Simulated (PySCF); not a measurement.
# PH (PH) (triplet): EPR parameters at several levels of theory

How much do the EPR parameters of PH (PH) (triplet) (`[PH]`) depend on the level of theory, and what does each level cost?

Programs: PySCF 2.14.0, with density-fitted response routines of our own. Each step states its level of theory. These are calculated values for one molecule in the gas phase, unless marked as measured. Atoms are numbered from 0 throughout.

**What is known from experiment.**

The values here are for the free PH radical in the gas phase and its deuterated form PD, all taken from reference works. For the X ³Σ⁻ ground state, an equilibrium P–H bond length of 1.422 Å is tabulated [2]. Rotational analysis of the emission bands of ³¹P²H gives r₀ = 1.429 Å in the same state and 1.461 Å in the excited A ³Π state [3], so the bond lengthens by 0.032 Å on excitation. The r₀ values are effective lengths for the lowest vibrational level and include zero-point motion, which makes them longer than the equilibrium length by roughly 0.01 Å.

The rotational constants B₀, from the electronic emission spectrum, are 8.412 cm⁻¹ (X ³Σ⁻) and 8.025 cm⁻¹ (A ³Π) for ³¹P¹H, and 4.363 and 4.175 cm⁻¹ for the same two states of ³¹P²H [3]. Deuteration nearly halves B₀ because it almost doubles the reduced mass, while the drop from X to A in both isotopologues reflects the longer bond of the excited state. These constants also refer to the lowest vibrational level, and so lie slightly below the equilibrium constants.

The harmonic frequency ωₑ of the ground state is tabulated as 2380 cm⁻¹ [2], but this is an old value, and later measurements give about 2365 cm⁻¹. The electron affinity of the neutral radical is 1.03 eV [1].

Sources

[1] a printed reference work, on molecular dipole moments, polarizabilities and electron affinities
[2] a printed reference work, on ab initio calculations of small molecule properties
[3] a printed reference work, on spectroscopic constants of diatomic molecules

The runs below aren't set against these values.

## (1) Starting geometry

2 atoms, charge 0, multiplicity 3; geometry from: GFN2-xTB.

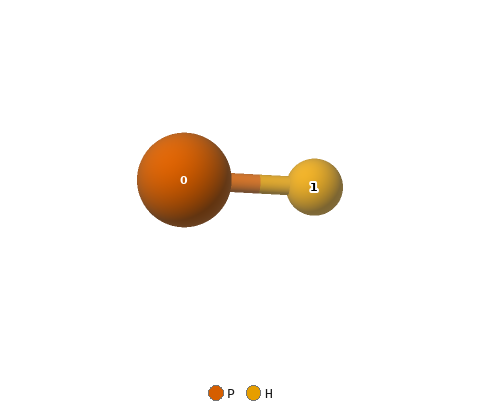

As it starts; phosphorus orange, hydrogen amber, atoms numbered.

## (2) Relaxing the molecule at PBE0-D3(BJ)/def2-SVP

What the job is given:

```
{"job": {"xc": "PBE0", "basis": "def2-SVP", "d3": "d3bj", "grid": 1, "kind": "geom"}, "charge": 0, "multiplicity": 3}
P      0.702120    -0.005980    -0.005440
H     -0.696610     0.008520    -0.022850
```

Log:

```text
step   0  E = -341.63753080  max force = 0.016709
step   1  E = -341.63812375  max force = 0.000397
step   2  E = -341.63812413  max force = 0.000035
optimisation converged
```

It took 1 s on 1 thread, shared host.

Relaxation path:

```csv
step,energy from step 0 (eV),largest force component (eV/Å)
0,0.0000,0.8592
1,-0.0161,0.0204
2,-0.0161,0.0018
```

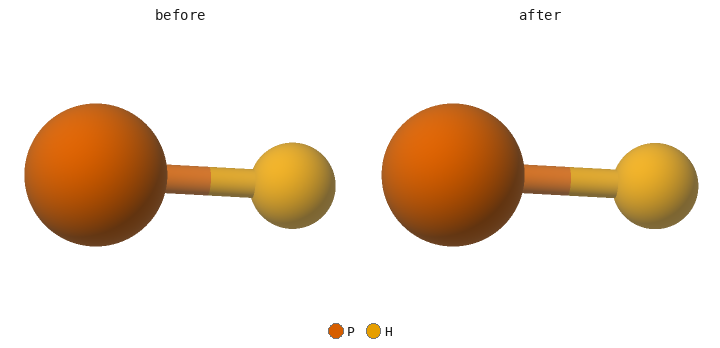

The geometry before (left) and after (right).

The bond:

```csv
bond,before (Å),after (Å),change (Å)
P0–H1,1.399,1.438,+0.039
```

The final coordinates are the input of the step that follows.

```csv
at the end point,value
point group (found at 0.08 Å tolerance),C∞v
"rotational constants (GHz, main isotopes)","250.5, 250.5"
dipole moment (D),0.65
⟨S²⟩,2.007
```

## (3) EPR parameters: B3LYP/IGLO-III+pcH-1

What the job is given:

```
{"job": {"kind": "epr"}, "charge": 0, "multiplicity": 3}
P      0.721555    -0.006235    -0.005133
H     -0.716045     0.008775    -0.023157
```

Method: UKS B3LYP, IGLO-III on P, pcH-1 on H, non-relativistic, mean-field spin-orbit, GIAO.

Log:

```text
UKS, coarse grid
  cycle   1  E = -341.90058092  |g| = 1.17e-01
  cycle   2  E = -341.90333587  |g| = 4.56e-02
  cycle   3  E = -341.90365428  |g| = 7.38e-03
  cycle   4  E = -341.90368532  |g| = 1.60e-03
  cycle   5  E = -341.90368789  |g| = 4.92e-04
UKS, final grid
  cycle   1  E = -341.90368554  |g| = 4.15e-04
  cycle   2  E = -341.90368557  |g| = 3.46e-04
  cycle   3  E = -341.90368563  |g| = 1.25e-05
  cycle   4  E = -341.90368563  |g| = 5.56e-06
internal stability: stable
E = -341.90368563 Eh   <S^2> = 2.0060 (exact 2.0000)
g shifts (ppm)      1          2          3
  rmc          -162       -162       -162
  gc             36         13         13
  oz_so          -0       4519       4519
  total        -126       4370       4370
hyperfine (MHz)  atom isotope    a_iso     a_fc   dipolar eigenvalues
    0   31P      67.38      72.75   -324.07    162.04    162.04
    1    1H     -32.77     -32.85     -7.36     -7.36     14.72
zero-field splitting (cm-1)  D = 4.7243  E = 0.0000  (spin-spin 0.3697, spin-orbit 4.3546)
```

Run time: 1.7 s. Hardware: 1 thread, shared host.

Principal g values 2.00219, 2.00669, 2.00669; g(iso) = 2.00519, against 2.00232 for a free electron.

Hyperfine couplings, nucleus by nucleus at this fixed geometry (no averaging over rotations):

```csv
nuclei,isotope,a(iso) (MHz),"a(iso) (G, at g = 2.0023)",largest dipolar term (MHz)
P0,31P,67.4,24.0,-324.1
H1,1H,-32.8,-11.7,14.7
```

Zero-field splitting: D = 4.724 cm⁻¹ (spin-spin 0.370, spin-orbit 4.355), E = 0.000 cm⁻¹.

Mulliken spin populations:

```csv
atom,value (e)
P0,2.06
H1,-0.06
```

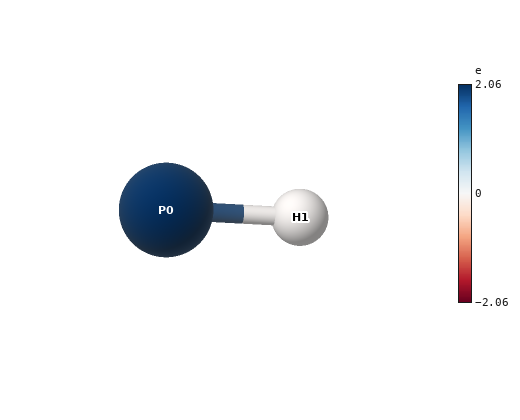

Mulliken spin populations, as colours on the atoms.

## (4) EPR parameters: PBE/IGLO-III+pcH-1

What the job is given:

```
{"job": {"kind": "epr", "xc": "PBE"}, "charge": 0, "multiplicity": 3}
P      0.721555    -0.006235    -0.005133
H     -0.716045     0.008775    -0.023157
```

Level: UKS PBE, IGLO-III on P, pcH-1 on H, non-relativistic, mean-field spin-orbit, GIAO.

Log:

```text
UKS, coarse grid
  cycle   1  E = -341.71704349  |g| = 1.36e-01
  cycle   2  E = -341.71993067  |g| = 5.04e-02
  cycle   3  E = -341.72016631  |g| = 8.00e-03
  cycle   4  E = -341.72018455  |g| = 3.53e-03
  cycle   5  E = -341.72019277  |g| = 8.61e-04
UKS, final grid
  cycle   1  E = -341.72018500  |g| = 9.75e-04
  cycle   2  E = -341.72018476  |g| = 1.15e-03
  cycle   3  E = -341.72018571  |g| = 3.04e-05
  cycle   4  E = -341.72018571  |g| = 4.91e-06
internal stability: stable
E = -341.72018571 Eh   <S^2> = 2.0063 (exact 2.0000)
g shifts (ppm)      1          2          3
  rmc          -158       -158       -158
  gc             35         12         12
  oz_so          -0       4425       4425
  total        -123       4279       4279
hyperfine (MHz)  atom isotope    a_iso     a_fc   dipolar eigenvalues
    0   31P      -7.88      -2.75   -316.59    158.30    158.30
    1    1H     -37.69     -37.78     -7.23     -7.23     14.45
zero-field splitting (cm-1)  D = 3.8803  E = 0.0000  (spin-spin 0.3677, spin-orbit 3.5126)
```

It took 1.3 s on 1 thread, shared host.

This run: g(iso) 2.00513.

## (5) g tensor and hyperfine couplings: PBE0/IGLO-III+pcH-1

What the job is given:

```
{"job": {"kind": "epr", "xc": "PBE0"}, "charge": 0, "multiplicity": 3}
P      0.721555    -0.006235    -0.005133
H     -0.716045     0.008775    -0.023157
```

With the program's defaults for keys left out, this is: UKS PBE0, IGLO-III on P, pcH-1 on H, non-relativistic, mean-field spin-orbit, GIAO.

Log:

```text
UKS, coarse grid
  cycle   1  E = -341.74720548  |g| = 1.20e-01
  cycle   2  E = -341.75082094  |g| = 4.65e-02
  cycle   3  E = -341.75124615  |g| = 7.89e-03
  cycle   4  E = -341.75130042  |g| = 1.53e-03
  cycle   5  E = -341.75130411  |g| = 2.71e-04
UKS, final grid
  cycle   1  E = -341.75129891  |g| = 1.46e-04
  cycle   2  E = -341.75129892  |g| = 8.71e-05
  cycle   3  E = -341.75129892  |g| = 1.29e-05
internal stability: stable
E = -341.75129892 Eh   <S^2> = 2.0088 (exact 2.0000)
g shifts (ppm)      1          2          3
  rmc          -158       -158       -158
  gc             36         12         12
  oz_so          -0       4316       4319
  total        -122       4170       4173
hyperfine (MHz)  atom isotope    a_iso     a_fc   dipolar eigenvalues
    0   31P      27.78      32.91   -317.38    158.69    158.69
    1    1H     -38.09     -38.17     -7.21     -7.21     14.42
zero-field splitting (cm-1)  D = 3.8124  E = 0.0000  (spin-spin 0.3636, spin-orbit 3.4488)
```

It took 1.5 s on 1 thread, shared host.

In short: g(iso) 2.00506.

## (6) EPR parameters: BHandHLYP/IGLO-III+pcH-1

What the job is given:

```
{"job": {"kind": "epr", "xc": "BHandHLYP"}, "charge": 0, "multiplicity": 3}
P      0.721555    -0.006235    -0.005133
H     -0.716045     0.008775    -0.023157
```

Level: UKS BHandHLYP, IGLO-III on P, pcH-1 on H, non-relativistic, mean-field spin-orbit, GIAO.

Log:

```text
UKS, coarse grid
  cycle   1  E = -341.87780647  |g| = 1.13e-01
  cycle   2  E = -341.88326948  |g| = 4.36e-02
  cycle   3  E = -341.88384927  |g| = 9.12e-03
  cycle   4  E = -341.88394958  |g| = 1.72e-03
  cycle   5  E = -341.88395456  |g| = 4.93e-04
UKS, final grid
  cycle   1  E = -341.88395307  |g| = 2.06e-04
  cycle   2  E = -341.88395312  |g| = 9.70e-05
  cycle   3  E = -341.88395313  |g| = 4.32e-05
  cycle   4  E = -341.88395314  |g| = 1.06e-05
internal stability: stable
E = -341.88395314 Eh   <S^2> = 2.0089 (exact 2.0000)
g shifts (ppm)      1          2          3
  rmc          -162       -162       -162
  gc             36         13         13
  oz_so          -0       4393       4394
  total        -126       4244       4245
hyperfine (MHz)  atom isotope    a_iso     a_fc   dipolar eigenvalues
    0   31P     111.93     117.29   -325.70    162.85    162.85
    1    1H     -32.04     -32.13     -7.34     -7.34     14.68
zero-field splitting (cm-1)  D = 4.6637  E = 0.0022  (spin-spin 0.3644, spin-orbit 4.2993)
```

It took 1.5 s on 1 thread, shared host.

This run: g(iso) 2.00511.

## (7) EPR parameters: HF/IGLO-III+pcH-1

What the job is given:

```
{"job": {"kind": "epr", "xc": "HF"}, "charge": 0, "multiplicity": 3}
P      0.721555    -0.006235    -0.005133
H     -0.716045     0.008775    -0.023157
```

With the program's defaults for keys left out, this is: UKS HF, IGLO-III on P, pcH-1 on H, non-relativistic, mean-field spin-orbit, GIAO.

Log:

```text
UKS, final grid
  cycle   1  E = -341.27087635  |g| = 1.41e-01
  cycle   2  E = -341.28555374  |g| = 4.83e-02
  cycle   3  E = -341.28735585  |g| = 1.99e-02
  cycle   4  E = -341.28796526  |g| = 6.41e-03
  cycle   5  E = -341.28804436  |g| = 1.93e-03
  cycle   6  E = -341.28805268  |g| = 8.09e-04
  cycle   7  E = -341.28805454  |g| = 4.39e-04
  cycle   8  E = -341.28805523  |g| = 1.62e-04
  cycle   9  E = -341.28805532  |g| = 4.24e-05
  cycle  10  E = -341.28805533  |g| = 6.56e-06
  cycle  11  E = -341.28805533  |g| = 1.24e-06
internal stability: stable
E = -341.28805533 Eh   <S^2> = 2.0262 (exact 2.0000)
g shifts (ppm)      1          2          3
  rmc          -158       -158       -158
  gc             37         12         12
  oz_so           0       3562       3562
  total        -120       3416       3417
hyperfine (MHz)  atom isotope    a_iso     a_fc   dipolar eigenvalues
    0   31P     194.79     200.19   -318.84    159.42    159.42
    1    1H     -47.90     -47.97     -7.35     -7.35     14.71
zero-field splitting (cm-1)  D = 2.8343  E = 0.0037  (spin-spin 0.3486, spin-orbit 2.4857)
```

Wall time 1 s (1 thread, shared host).

In short: g(iso) 2.00456.

## (8) EPR parameters: CAM-B3LYP/IGLO-III+pcH-1

What the job is given:

```
{"job": {"kind": "epr", "xc": "CAM-B3LYP"}, "charge": 0, "multiplicity": 3}
P      0.721555    -0.006235    -0.005133
H     -0.716045     0.008775    -0.023157
```

Method: UKS CAM-B3LYP, IGLO-III on P, pcH-1 on H, non-relativistic, mean-field spin-orbit, GIAO.

Log:

```text
UKS, coarse grid
  cycle   1  E = -341.88478552  |g| = 1.23e-01
  cycle   2  E = -341.88904248  |g| = 4.98e-02
  cycle   3  E = -341.88957532  |g| = 8.01e-03
  cycle   4  E = -341.88964958  |g| = 1.75e-03
  cycle   5  E = -341.88965339  |g| = 5.29e-04
UKS, final grid
  cycle   1  E = -341.88965141  |g| = 2.23e-04
  cycle   2  E = -341.88965145  |g| = 1.01e-04
  cycle   3  E = -341.88965145  |g| = 3.06e-05
  cycle   4  E = -341.88965146  |g| = 8.99e-06
internal stability: stable
E = -341.88965146 Eh   <S^2> = 2.0065 (exact 2.0000)
g shifts (ppm)      1          2          3
  rmc          -162       -162       -162
  gc             36         13         13
  oz_so          -0       4735       4735
  total        -126       4586       4586
hyperfine (MHz)  atom isotope    a_iso     a_fc   dipolar eigenvalues
    0   31P      18.17      23.51   -328.15    164.08    164.08
    1    1H     -31.14     -31.23     -7.38     -7.38     14.77
zero-field splitting (cm-1)  D = 5.1259  E = 0.0026  (spin-spin 0.3733, spin-orbit 4.7527)
```

Run time: 1.8 s. Hardware: 1 thread, shared host.

Key values: g(iso) 2.00533.

## (9) Run by run: EPR parameters

g, ⟨S²⟩ and isotropic hyperfine couplings (MHz), with basis size and wall time:

```csv
run,g(iso),⟨S²⟩,31P P0,1H H1,functions,time
B3LYP/IGLO-III+pcH-1,2.00519,2.006,67.4,-32.8,54,1.7 s
PBE/IGLO-III+pcH-1,2.00513,2.006,-7.9,-37.7,54,1.3 s
PBE0/IGLO-III+pcH-1,2.00506,2.009,27.8,-38.1,54,1.5 s
BHandHLYP/IGLO-III+pcH-1,2.00511,2.009,111.9,-32.0,54,1.5 s
HF/IGLO-III+pcH-1,2.00456,2.026,194.8,-47.9,54,1 s
CAM-B3LYP/IGLO-III+pcH-1,2.00533,2.007,18.2,-31.1,54,1.8 s
```

## (10) What came out

| quantity | value |
| --- | --- |
| point group | C∞v |
| rotational constants (main isotopes) | 250.46, 250.46 GHz |
| D, E (B3LYP) | 4.724, 0.000 cm⁻¹ |
| g(iso) (B3LYP) | 2.00519 |
| ⟨S²⟩ | 2.006 (exact 2.00) |
| largest a(iso) | 31P on P0, 67.4 MHz |

Single values in the summary come from the first run of each kind that ended normally (B3LYP/IGLO-III+pcH-1), which need not be the best level. Over 2 steps the energy fell by 0.016 eV; of the close pairs, P0–H1 changed most, 1.399 to 1.438 Å. P0 carries the largest spin population, 2.06 e. The isotropic g lies 2.9 ppt above the free-electron value. The coupling of 31P on P0 runs from -7.9 (PBE/IGLO-III+pcH-1) to 194.8 MHz (HF/IGLO-III+pcH-1).
